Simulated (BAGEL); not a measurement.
# PBE0/aug-cc-pVDZ (density fitting with cc-pvqz-jkfit) run of GeCl2 (SMILES Cl[Ge]Cl)

Aim: the energy change on altering one bond length of GeCl2 at PBE0/aug-cc-pVDZ (density fitting with cc-pvqz-jkfit), from 2 runs. 

The calculation is run with BAGEL 1.2.2.

1 further run of the same task is left out (set aside as unsound or not needed).

**What is known from experiment.**

The values below come from reference works and concern the single bent molecule, in the gas except where a matrix is named.

Gas electron diffraction gives a Ge–Cl bond length of 2.183 Å and a Cl–Ge–Cl angle of 100.3° [2]. Both are thermal averages. Vibrational averaging makes the diffraction distance longer than the equilibrium distance r_e, by roughly 0.01 Å here, so it does not allow a direct test of r_e at the level of thousandths of an ångström.

For the ¹A₁ ground state in the gas, the symmetric stretch ν₁ is 391 cm⁻¹ and the bend ν₂ is 159 cm⁻¹ [3]. Raman spectra of the molecule isolated in solid N₂ at 5 K give ν₁ = 390 cm⁻¹ and ν₃ = 362 cm⁻¹ [4]. The ν₃ value thus belongs to a molecule perturbed by its host and is a looser guide to the free one.

The origin T₀₀ of the transition from ¹A₁ to the triplet ³B₁ lies at 22315.0 cm⁻¹ [3]. It connects vibrational ground levels, so its counterpart is an adiabatic singlet–triplet separation with zero-point energies included, not a vertical excitation.

The enthalpy of formation of the gas from the elements at 298 K is −171 ± 5 kJ/mol [1], which allows a check on energies only to within that margin.

Sources

[1] a printed reference work, on enthalpies of formation of free radicals
[2] a printed reference work, on gas-phase molecular structures, bond lengths and angles
[3] a printed reference work, on spectroscopy of triatomic heavy carbene analogs
[4] a printed reference work, on Raman vibrational frequencies of matrix-isolated small molecules

The runs below aren't set against these values.

**1. The system as given**

GeCl2: 3 atoms, total charge 0, spin state singlet. As SMILES, `Cl[Ge]Cl`. Geometry: relaxed at PBE0-D4/def2-TZVP.

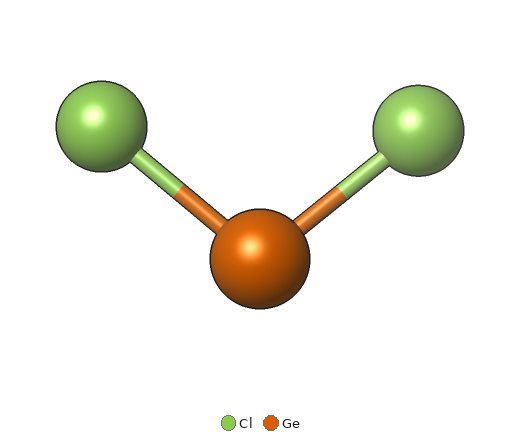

Viewed from a chosen angle; chlorine green, germanium orange.

**2. A single-point energy at PBE0/aug-cc-pVDZ (density fitting with cc-pvqz-jkfit)**

dft.json

```json
{ "bagel" : [

{
  "title" : "molecule",
  "basis" : "aug-cc-pvdz.json",
  "df_basis" : "cc-pvqz-jkfit",
  "angstrom" : true,
  "geometry" : [
    { "atom" : "Cl", "xyz" : [      -0.065420,      -1.681680,       0.422740 ] },
    { "atom" : "Ge", "xyz" : [      -0.421210,       0.067170,      -0.832020 ] },
    { "atom" : "Cl", "xyz" : [       0.486630,       1.614500,       0.409270 ] }
  ]
},

{ "title" : "ks", "xc_func" : "pbe0" },

{ "title" : "print", "file" : "orbitals.molden", "orbitals" : true }

]}
```

The basis set aug-cc-pVDZ is read from a file made from the Basis Set Exchange's data (not shown).

On the command line:

```console
$ BAGEL_NUM_THREADS=1 BAGEL dft.json > dft.out
```

The program printed:

```text
* using 1 threads per process

  ===============================================================
  ===============================================================

  *** Geometry ***

  { "atom" : "Cl", "xyz" : [     -0.123626,     -3.177915,      0.798863 ] },
  { "atom" : "Ge", "xyz" : [     -0.795972,      0.126933,     -1.572290 ] },
  { "atom" : "Cl", "xyz" : [      0.919597,      3.050963,      0.773408 ] },

  Number of auxiliary basis functions:      514

  Since a DF basis is specified, we compute 2- and 3-index integrals:
    o Being stored without compression. Storage requirement is 0.033 GB

  Number of basis functions:       90
  Number of electrons      :       66

    * METHOD: MOLECULE                             0.36

  *** Kohn-Sham DFT ***

    * Removing 4107 points whose weight is below 1.00e-10
    * Grid points: 40611

  === Nuclear Repulsion ===
   309.6694478772

       - DIIS with orbital gradients will be used.

  === KS iteration (pbe0 / aug-cc-pvdz.json) ===
      0      -2979.36876188          0.09959887           0.36
      1      -2902.44765957          0.19943626           0.37
      2      -2958.66742637          0.07846794           0.27
      3      -2902.42949589          0.14885114           0.26
      4      -2991.37802691          0.06294136           0.27
      5      -2915.31095096          0.16390481           0.28
      6      -2915.26760873          0.16413780           0.30
      7      -2914.93663576          0.16664426           0.29
      8      -2984.95150410          0.13383606           0.29
      9      -2995.29255038          0.05048072           0.29
     10      -2995.27337651          0.03616547           0.42
     11      -2996.68174277          0.01313545           0.29
     12      -2996.86868926          0.00667509           0.24
     13      -2996.90994866          0.00152880           0.24
     14      -2996.91166399          0.00085753           0.24
     15      -2996.91234020          0.00018972           0.27
     16      -2996.91237534          0.00003160           0.24
     17      -2996.91237581          0.00000487           0.24
     18      -2996.91237583          0.00000156           0.23
     19      -2996.91237583          0.00000057           0.24
     20      -2996.91237583          0.00000029           0.25
     21      -2996.91237583          0.00000015           0.49
     22      -2996.91237583          0.00000001           0.28
     23      -2996.91237583          0.00000001           0.29
    * SCF iteration converged.

    * Permanent dipole moment:
           (    0.353749,    -0.056547,     0.698813) a.u.

    * METHOD: KS                                   7.31

    * METHOD: PRINT                                0.04

  ===============================================================
```

It took 8.4 s on 1 thread of AMD EPYC 7R43 (Zen 3), shared host; peak memory 0.24 GiB.

**3. The distorted shape**

dft.json

```json
{ "bagel" : [

{
  "title" : "molecule",
  "basis" : "aug-cc-pvdz.json",
  "df_basis" : "cc-pvqz-jkfit",
  "angstrom" : true,
  "geometry" : [
    { "atom" : "Cl", "xyz" : [       0.219208,      -3.080741,       1.426534 ] },
    { "atom" : "Ge", "xyz" : [      -0.421210,       0.067170,      -0.832020 ] },
    { "atom" : "Cl", "xyz" : [       0.486630,       1.614500,       0.409270 ] }
  ]
},

{
  "title" : "ks",
  "xc_func" : "pbe0"
},

{
  "title" : "print",
  "file" : "orbitals.molden",
  "orbitals" : true
}

]}
```

The basis set aug-cc-pVDZ is read from a file made from the Basis Set Exchange's data (not shown).

On the command line:

```console
$ BAGEL_NUM_THREADS=1 BAGEL dft.json > dft.out
```

The program printed:

```text
* using 1 threads per process

  ===============================================================
  ===============================================================

  *** Geometry ***

  { "atom" : "Cl", "xyz" : [      0.414243,     -5.821757,      2.695759 ] },
  { "atom" : "Ge", "xyz" : [     -0.795972,      0.126933,     -1.572290 ] },
  { "atom" : "Cl", "xyz" : [      0.919597,      3.050963,      0.773408 ] },

  Number of auxiliary basis functions:      514

  Since a DF basis is specified, we compute 2- and 3-index integrals:
    o Being stored without compression. Storage requirement is 0.033 GB

  Number of basis functions:       90
  Number of electrons      :       66

    * METHOD: MOLECULE                             0.40

  *** Kohn-Sham DFT ***

    * Removing 3081 points whose weight is below 1.00e-10
    * Grid points: 41637

  === Nuclear Repulsion ===
   237.0488985586

       - DIIS with orbital gradients will be used.

  === KS iteration (pbe0 / aug-cc-pvdz.json) ===
      0      -2975.68197824          0.07927877           0.46
      1      -2824.06894225          0.15669696           0.34
      2      -2791.48236352          0.06333498           0.30
      3      -2706.72268054          0.10276304           0.30
      4      -2936.82360875          0.06050245           0.33
      5      -2971.56813479          0.10340041           0.29
      6      -2978.34838595          0.06428557           0.30
      7      -2994.96438933          0.03372431           0.29
      8      -2981.80838076          0.09128623           0.30
      9      -2994.76689311          0.06243856           0.32
     10      -2996.29569268          0.02268954           0.29
     11      -2996.64619892          0.01205455           0.28
     12      -2990.28813837          0.06648586           0.28
     13      -2993.77533477          0.03942263           0.28
     14      -2995.96776593          0.03616463           0.36
     15      -2996.71352252          0.00925044           0.48
     16      -2996.79030829          0.00223039           0.35
     17      -2996.79225385          0.00113553           0.42
     18      -2996.79361097          0.00018893           0.35
     19      -2996.79365536          0.00009010           0.36
     20      -2996.79366525          0.00002100           0.38
     21      -2996.79366748          0.00001073           0.36
     22      -2996.79366858          0.00000453           0.28
     23      -2996.79366867          0.00000170           0.31
     24      -2996.79366868          0.00000037           0.35
     25      -2996.79366868          0.00000020           0.32
     26      -2996.79366868          0.00000003           0.28
     27      -2996.79366868          0.00000001           0.27
    * SCF iteration converged.

    * Permanent dipole moment:
           (    0.748272,    -3.054520,     2.435526) a.u.

    * METHOD: KS                                   9.63

    * METHOD: PRINT                                0.06

  ===============================================================
```

Wall time 11 s (1 thread of AMD EPYC 7R43 (Zen 3), shared host); peak memory 0.24 GiB.

**4. Outcome**

At PBE0/aug-cc-pVDZ (density fitting with cc-pvqz-jkfit):

```
                                                           quantity           value
                                          first shape: total energy  -2996.91238 Eh
                                         first shape: dipole moment          2.00 D
                                           first shape: HOMO energy        -8.20 eV
                                           first shape: LUMO energy        -3.17 eV
                                         first shape: HOMO–LUMO gap         5.04 eV
                                      distorted shape: total energy  -2996.79367 Eh
                                     distorted shape: dipole moment         10.11 D
                                       distorted shape: HOMO energy        -6.60 eV
                                       distorted shape: LUMO energy        -5.01 eV
                                     distorted shape: HOMO–LUMO gap         1.59 eV
energy change with the Cl1–Ge2 bond stretched from 2.182 to 3.927 Å        3.230 eV
```

One bond (distorted shape) is far stretched, which a spin-restricted single reference describes badly; a broken-symmetry solution may lie lower. With the Cl1–Ge2 bond stretched from 2.182 to 3.927 Å the energy rises by 3.23 eV (312 kJ/mol). The first shape isn't relaxed at this level, so the change isn't measured from a minimum. A restricted reference can't describe the breaking bond well at this length.
